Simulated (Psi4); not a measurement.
# MN15/cc-pVTZ run of BCl3 (boron trichloride)

What is the energy change on altering one bond length of BCl3 (boron trichloride) at MN15/cc-pVTZ? 

Program for the calculation: Psi4 1.11.

**Experimental background.**

Boron trichloride is a planar, trigonal molecule (D₃h) in which three equal B–Cl σ bonds are supplemented by π donation from chlorine into the otherwise empty boron p orbital.

The bond length from gas electron diffraction is 1.742 Å [6]. An older compiled value, 1.72 ± 0.01 Å [5], is short against the modern distance of about 1.74 Å, and the diffraction value is to be preferred. Being averaged over vibration, the latter exceeds the equilibrium distance by some thousandths of an ångström, which matters at the precision quoted.

The π system and the chlorine lone pairs appear in compiled ultraviolet photoelectron data for the gas. The first ionisation, from the in-plane lone-pair orbital 1a₂′, has an adiabatic energy of 11.64 ± 0.02 eV and a vertical energy of 11.73 ± 0.01 eV [4]. For the band assigned to 1e″, the out-of-plane lone pairs, the corresponding energies are 12.19 ± 0.04 and 12.39 ± 0.02 eV [4]; this assignment is disputed, and another study gives the band to the in-plane orbital 3e′. The π-bonding orbital 1a₂″ follows at 14.22 ± 0.02 eV adiabatic and 14.42 ± 0.01 eV vertical [4]. The vertical energies are the ones to set beside a calculation that keeps the cation at the neutral geometry; the adiabatic ones call for a relaxed cation.

The strength of the bonds is reflected in the enthalpy of formation of the gas from the elements, compiled as −96.5 kcal/mol at 298 K [1, 2]. The value of −403.76 kJ/mol in another reference work [3] is the same figure in other units, so the three entries are best counted as one.

Sources

[1] a printed reference work, on thermochemical data for barium, beryllium, bismuth, boron compounds
[2] a printed reference work, on standard thermodynamic properties of inorganic and organic compounds
[3] a printed reference work, on standard thermodynamic data of inorganic and organic substances
[4] a printed reference work, on ultraviolet photoelectron ionization energies of small molecules
[5] a printed reference work, on bond lengths and angles of inorganic molecules
[6] a printed reference work, on gas-phase structures of small inorganic molecules

This is context; the session makes no direct comparison.

### Step 1. Starting point

BCl3: 4 atoms, total charge 0, spin state singlet. SMILES: `ClB(Cl)Cl`. The shape is that of a PBE0-D4/def2-TZVP optimisation.

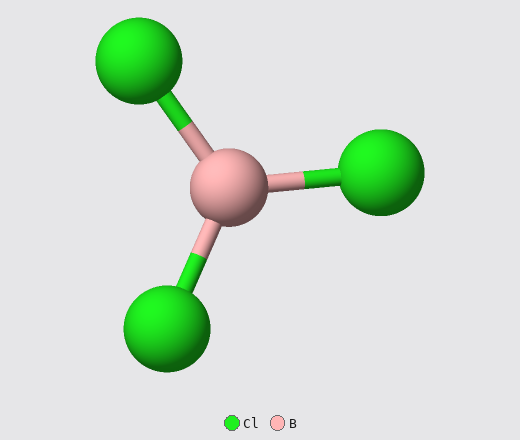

The structure, seen from a chosen angle (chlorine green, boron pink).

### Step 2. A single-point energy at MN15/cc-pVTZ

calc.in reads:

```
memory 1.6 GB

molecule molecule1 {
  0 1
  Cl    -0.257920     0.516440     1.638340
  B      0.000000     0.000000    -0.000010
  Cl     0.942010    -1.423060    -0.324000
  Cl    -0.684100     0.906610    -1.314320
  units angstrom
  symmetry c1
}

set globals {
  basis                cc-pVTZ
  puream               true
  scf_type             pk
  dft_radial_points    99
  dft_spherical_points 590
}

energy("mn15")
```

Launch:

```console
psi4 -n 1 calc.in calc.out
```

calc.out:

```text
[...]
  Running in c1 symmetry.
[...]
  Nuclear repulsion =  230.173161754506793
[...]
  Multiplicity = 1
[...]
  Nalpha       = 28
  Nbeta        = 28
[...]
    Number of basis functions: 132
[...]
   @RKS iter   1: -1405.25965106104627   -2.72509e-02   2.72058e-03 DIIS/ADIIS
[...]
   @RKS iter   7: -1405.30841611450683   -8.96898e-09   1.06704e-07 DIIS
[...]
    Orbital Energies [Eh]
    ---------------------
    Doubly Occupied:
       1A   -100.453858     2A   -100.453856     3A   -100.453829
       4A     -9.210518     5A     -9.210516     6A     -9.210410
       7A     -7.236535     8A     -7.236534     9A     -7.236532
      10A     -7.229847    11A     -7.229845    12A     -7.229841
      13A     -7.226726    14A     -7.226724    15A     -7.226721
      16A     -6.858358    17A     -0.936392    18A     -0.882431
      19A     -0.882428    20A     -0.570259    21A     -0.500762
      22A     -0.500761    23A     -0.461215    24A     -0.399264
      25A     -0.399260    26A     -0.391765    27A     -0.391763
      28A     -0.365145
[...]
  @RKS Final Energy: -1405.30841611450683
   => Energetics <=
    Nuclear Repulsion Energy =            230.1731617545067934
    One-Electron Energy =               -2397.7934966510301820
    Two-Electron Energy =                 812.7362344136790853
    DFT Exchange-Correlation Energy =     -50.4243156316627363
    Empirical Dispersion Energy =           0.0000000000000000
    VV10 Nonlocal Energy =                  0.0000000000000000
    Total Energy =                      -1405.3084161145068265
[...]
 Multipole Moments:
 ------------------------------------------------------------------------------------
     Multipole            Electronic (a.u.)      Nuclear  (a.u.)        Total (a.u.)
 ------------------------------------------------------------------------------------
 L = 1.  Multiply by 2.5417464519 to convert [e a0] to [Debye]
 Dipole X            :         -0.0000229           -0.0000020           -0.0000249
 Dipole Y            :          0.0000424           -0.0000020            0.0000404
 Dipole Z            :         -0.0000303            0.0000100           -0.0000203
 Magnitude           :                                                    0.0000516
[...]
```

Run time: 53 s. Hardware: 1 thread of Intel Xeon Platinum 8124M at 3.00GHz (Skylake/Cascade Lake), shared host; peak memory 1.1 GiB.

### Step 3. The distorted shape at the same level

job.dat reads:

```
memory 1.6 GB

molecule mol {
  0 1
  Cl     0.289363    -0.208853     2.689795
  B      0.547283    -0.725293     1.051445
  Cl     1.489293    -2.148353     0.727455
  Cl    -0.684100     0.906610    -1.314320
  units angstrom
  symmetry c1
}

set puream true
set scf_type pk
set dft_radial_points 99
set dft_spherical_points 590

energy_value, wavefunction = energy('mn15/cc-pVTZ', return_wfn=True)
```

Launch:

```console
psi4 -i job.dat -o job.out -n 1
```

job.out:

```text
[...]
  Running in c1 symmetry.
[...]
  Nuclear repulsion =  188.650444823379360
[...]
  Multiplicity = 1
[...]
  Nalpha       = 28
  Nbeta        = 28
[...]
    Number of basis functions: 132
[...]
   @RKS iter   1: -1404.99167524662926   -2.60432e-01   3.69021e-03 ADIIS/DIIS
[...]
   @RKS iter  10: -1405.14803273743814   -5.66276e-08   9.20207e-07 DIIS
[...]
    Orbital Energies [Eh]
    ---------------------
    Doubly Occupied:
       1A   -100.517692     2A   -100.517690     3A   -100.374471
       4A     -9.272313     5A     -9.272292     6A     -9.127481
       7A     -7.299219     8A     -7.299218     9A     -7.291352
      10A     -7.291351    11A     -7.288813    12A     -7.288812
      13A     -7.157862    14A     -7.144287    15A     -7.144118
      16A     -6.943539    17A     -0.973288    18A     -0.935234
      19A     -0.761738    20A     -0.609882    21A     -0.538216
      22A     -0.490910    23A     -0.488269    24A     -0.441005
      25A     -0.427926    26A     -0.315416    27A     -0.308286
      28A     -0.308083
[...]
  @RKS Final Energy: -1405.14803273743814
   => Energetics <=
    Nuclear Repulsion Energy =            188.6504448233793596
    One-Electron Energy =               -2314.0889342117916385
    Two-Electron Energy =                 770.5972720228585331
    DFT Exchange-Correlation Energy =     -50.3068153718847455
    Empirical Dispersion Energy =           0.0000000000000000
    VV10 Nonlocal Energy =                  0.0000000000000000
    Total Energy =                      -1405.1480327374383705
[...]
 Multipole Moments:
 ------------------------------------------------------------------------------------
     Multipole            Electronic (a.u.)      Nuclear  (a.u.)        Total (a.u.)
 ------------------------------------------------------------------------------------
 L = 1.  Multiply by 2.5417464519 to convert [e a0] to [Debye]
 Dipole X            :          1.0797165           -0.1098683            0.9698482
 Dipole Y            :         -1.4309007            0.1455996           -1.2853012
 Dipole Z            :          2.0743922           -0.2110681            1.8633241
 Magnitude           :                                                    2.4626371
[...]
```

It took 53 s on 1 thread of Intel Xeon Platinum 8124M at 3.00GHz (Skylake/Cascade Lake), shared host; peak memory 1.1 GiB.

### Step 4. Summary of results

At MN15/cc-pVTZ:

```
                                                          quantity           value
                                         first shape: total energy  -1405.30842 Eh
                                        first shape: dipole moment          0.00 D
                                          first shape: HOMO energy        -9.94 eV
                                          first shape: LUMO energy        -1.18 eV
                                        first shape: HOMO–LUMO gap         8.75 eV
                                     distorted shape: total energy  -1405.14803 Eh
                                    distorted shape: dipole moment          6.26 D
                                      distorted shape: HOMO energy        -8.38 eV
                                      distorted shape: LUMO energy        -4.23 eV
                                    distorted shape: HOMO–LUMO gap         4.15 eV
energy change with the B2–Cl4 bond stretched from 1.737 to 3.127 Å        4.364 eV
```

In words: With the B2–Cl4 bond stretched from 1.737 to 3.127 Å the energy rises by 4.36 eV (421 kJ/mol). The first shape isn't relaxed at this level, so the change isn't measured from a minimum. A restricted reference can't describe the breaking bond well at this length.
